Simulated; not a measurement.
# BN (hexagonal boron nitride): relaxing cell and atoms and phonons, part 2 of 2

Aim: for BN (hexagonal boron nitride), 6 runs in a chain (relaxing cell and atoms and phonons).

DFT LDA, scalar-relativistic, plane waves, PAW.

**6. Phonons**

It takes the final geometry of step 2.

input.yaml

```yaml
crystal:
  lattice:
    - [2.489038957, 0.0, 0.0]
    - [-1.2445194785, 2.1555709678, 0.0]
    - [0.0, 0.0, 6.492603415]
  atoms:
    - { symbol: B, position: [0.3333333333, 0.6666666667, 0.25] }
    - { symbol: "N", position: [0.6666666667, 0.3333333333, 0.25] }
    - { symbol: "N", position: [0.3333333333, 0.6666666667, 0.75] }
    - { symbol: B, position: [0.6666666667, 0.3333333333, 0.75] }
scf:
  occupations: { method: fixed }
output:
  eigenvalues: true
hamiltonian:
  xc: lda
kpoints:
  mp_grid: { grid: [12, 12, 4] }
basis:
  ecutwfc: 560
phonons:
  method: dfpt
  dielectric: false
  eigenvectors: true
  rigid_motions: translations
  masses: [{ species: B, mass: 10.01294 }, { species: "N", mass: 15.00011 }]
```

Command:

```bash
dft run input.yaml --threads 4 --pin off --max-ram 8192MiB --backend cpu --events-out ev --progress --plain --runs-dir out
```

The program printed (excerpt; [...] marks lines left out):

```text
Warning: RAYON_NUM_THREADS=4 ignored (pool sized by the plan → 4); use --threads N
zone centre: on kpoints.mp_grid the ground state, and the responses unless they are solved on pairs of k-points, stand on 129 of the mesh's 576 k-points, reduced under 4 symmetry operations, with k and −k counted as one. Each operation leaves every solved displacement unchanged or reverses it
[...]
Pseudopotentials: kind: paw
Pseudopotential: B, paw, valence charge 3, recommended cutoff 420 eV (normal), B.paw
Pseudopotential: N, paw, valence charge 5, recommended cutoff 420 eV (normal), N.paw
Functional definition: SPW92
[...]
Crystal: 4 atoms, lattice volume = 34.835 Å³
Basis set: ecut = 560 eV, 1045 PW (Γ), exchange–correlation on 40×40×108 points (8 copies of the dense FFT grid, shifted against one another)
Bands: 12, of which v1, the nominal top of the filled ones, is band 8 counted from 1 (7 counted from 0)
[...]
SCF converged after 7 iterations
Free energy (F): -1052.708816 eV
[...]
E sigma→0 (E₀):  -1052.708816 eV
Fermi energy:    4.825533 eV
[...]
--- Band table (eV; the first three rows and the last of 129) ---
  k-point 0: bands = ["-12.9130", "-12.5431", "-1.7092", "0.7330", "3.4918", "3.4918", "3.5374", "3.5374", "9.9130", "15.1789", "16.4057", "16.4057"]
[...]
--- Phonons (Γ-DFPT): 4 representative perturbations + reference, on 129 of 576 k-points (Σ response iterations 12) ---
  k mesh reduced under 4 symmetry operations, with k and −k counted as one. Each operation leaves every solved displacement unchanged or reverses it
  ASR residual: 6.677e-4 → 0.000e0 eV/Å²; symmetrization residual: 7.480e-7 eV/Å²
  ASR residual per site (eV/Å²): 1.46e-4 6.68e-4 6.68e-4 1.46e-4
  Γ frequencies (cm⁻¹): 0.00 0.00 0.00 49.80 49.80 112.57 757.50 816.98 1394.94 1394.94 1395.06 1395.06
  non-analytic LO–TO correction: not included (Born effective charges unavailable; polar crystals: no LO–TO splitting at Γ)
```

Run time: 4.8 s. Hardware: 4 threads of Intel Xeon 6975P-C (Granite Rapids), shared host; peak memory 0.61 GiB.

Optical levels at the zone centre, without the three acoustic modes (i: imaginary):

```
cm⁻¹    meV  modes
  50    6.2      2
 113   14.0      1
 758   93.9      1
 817  101.3      1
1395  173.0      2
1395  173.0      2
```

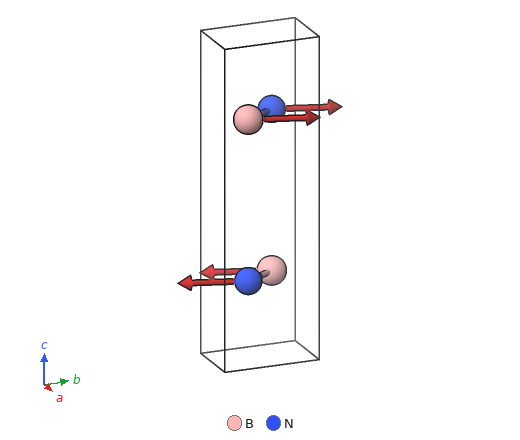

Displacements in the lowest optical mode (50 cm⁻¹), as red arrows in proportion to each atom's move. It is one member of a degenerate level, so its direction within the level is arbitrary.

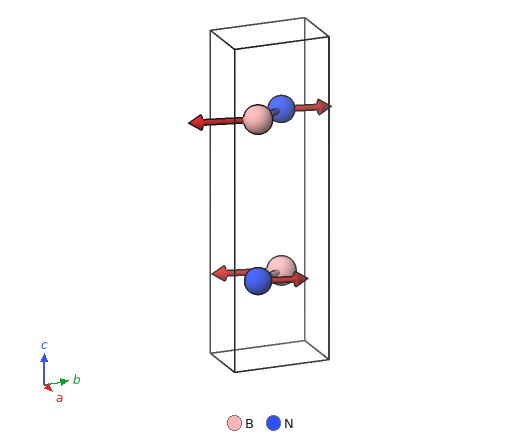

Displacements in the highest mode (1395 cm⁻¹), as red arrows in proportion to each atom's move. It is one member of a degenerate level, so its direction within the level is arbitrary.

**7. Phonons**

It takes the final geometry of step 2.

input.yaml, as its differences from that of step 6:

```diff
@@ -25,2 +25,2 @@
   rigid_motions: translations
-  masses: [{ species: B, mass: 10.01294 }, { species: "N", mass: 15.00011 }]
+  masses: [{ species: B, mass: 11.00931 }, { species: "N", mass: 15.00011 }]
```

Command:

```bash
dft run input.yaml --threads 4 --pin off --max-ram 8192MiB --backend cpu --events-out ev --progress --plain --runs-dir out
```

The program printed (excerpt; [...] marks lines left out):

```text
Warning: RAYON_NUM_THREADS=4 ignored (pool sized by the plan → 4); use --threads N
zone centre: on kpoints.mp_grid the ground state, and the responses unless they are solved on pairs of k-points, stand on 129 of the mesh's 576 k-points, reduced under 4 symmetry operations, with k and −k counted as one. Each operation leaves every solved displacement unchanged or reverses it
[...]
[... 4 set-up lines as earlier in the session ...]
[...]
Crystal: 4 atoms, lattice volume = 34.835 Å³
Basis set: ecut = 560 eV, 1045 PW (Γ), exchange–correlation on 40×40×108 points (8 copies of the dense FFT grid, shifted against one another)
Bands: 12, of which v1, the nominal top of the filled ones, is band 8 counted from 1 (7 counted from 0)
[...]
SCF converged after 7 iterations
Free energy (F): -1052.708816 eV
[...]
E sigma→0 (E₀):  -1052.708816 eV
Fermi energy:    4.825533 eV
[...]
--- Band table (eV; the first three rows and the last of 129) ---
  k-point 0: bands = ["-12.9130", "-12.5431", "-1.7092", "0.7330", "3.4918", "3.4918", "3.5374", "3.5374", "9.9130", "15.1789", "16.4057", "16.4057"]
[...]
--- Phonons (Γ-DFPT): 4 representative perturbations + reference, on 129 of 576 k-points (Σ response iterations 12) ---
  k mesh reduced under 4 symmetry operations, with k and −k counted as one. Each operation leaves every solved displacement unchanged or reverses it
  ASR residual: 6.680e-4 → 0.000e0 eV/Å²; symmetrization residual: 9.350e-7 eV/Å²
  ASR residual per site (eV/Å²): 1.46e-4 6.68e-4 6.68e-4 1.46e-4
  Γ frequencies (cm⁻¹): 0.00 0.00 0.00 48.84 48.84 110.38 736.66 794.61 1356.59 1356.59 1356.67 1356.67
  non-analytic LO–TO correction: not included (Born effective charges unavailable; polar crystals: no LO–TO splitting at Γ)
```

It took 4.4 s on 4 threads of Intel Xeon 6975P-C (Granite Rapids), shared host; peak memory 0.62 GiB.

The optical modes at Γ, the three translations left out (i: imaginary):

```
cm⁻¹    meV  modes
  49    6.1      2
 110   13.7      1
 737   91.3      1
 795   98.5      1
1357  168.2      2
1357  168.2      2
```

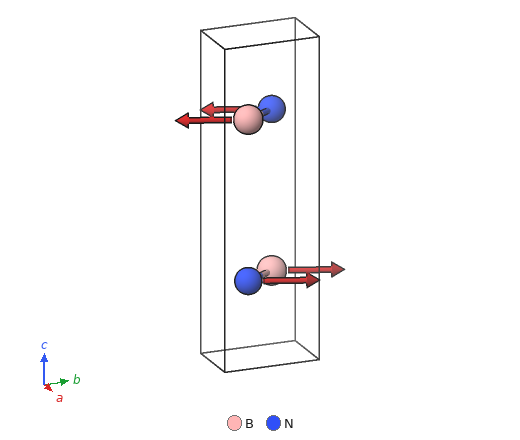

Displacements in the lowest optical mode (49 cm⁻¹), as red arrows in proportion to each atom's move. It is one member of a degenerate level, so its direction within the level is arbitrary.

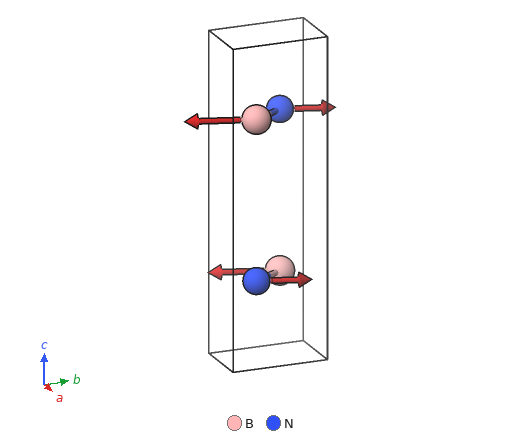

Displacements in the highest mode (1357 cm⁻¹), as red arrows in proportion to each atom's move. It is one member of a degenerate level, so its direction within the level is arbitrary.

**8. Summary of results**

This closing draws on all 2 parts.

| step | volume (Å³/atom) | pressure (GPa) | energy (eV) | gap on the mesh (eV) | time |
| --- | --- | --- | --- | --- | --- |
| 2 | 8.71 | 0.0 | -1052.709 | 4.07 | 2.6 s |

```
                                          quantity                                                                       value
                              relaxed cell, step 2  a = 2.489 Å, b = 2.489 Å, c = 6.493 Å, α = 90.00°, β = 90.00°, γ = 120.00°
optical modes at Γ (without the LO field) (step 3)                                                             50 to 1384 cm⁻¹
optical modes at Γ (without the LO field) (step 4)                                                             51 to 1415 cm⁻¹
optical modes at Γ (without the LO field) (step 5)                                                             50 to 1377 cm⁻¹
optical modes at Γ (without the LO field) (step 6)                                                             50 to 1395 cm⁻¹
optical modes at Γ (without the LO field) (step 7)                                                             49 to 1357 cm⁻¹
```

All optical modes at Γ (step 3) are real, so no distortion that keeps the cell lowers the energy to second order; that says nothing of other wave vectors. These are transverse frequencies: in a polar insulator the field of longitudinal modes, left out here, lifts some of them. All optical modes at Γ (step 4) are real. All optical modes at Γ (step 5) are real. All optical modes at Γ (step 6) are real. All optical modes at Γ (step 7) are real. Against the measured lattice constant a of BN, 2.504 Å (a printed reference work, textbook), the calculated 2.489 Å is off by -0.6 %. Against the measured lattice constant c of BN, 6.6612 Å (a printed reference work, textbook), the calculated 6.493 Å is off by -2.5 %. That is the cell relaxed with LDA, without thermal expansion or zero-point motion.

These are semilocal Kohn-Sham gaps, which aren't the measured quantity. Such gaps usually fall short of the measured ones.
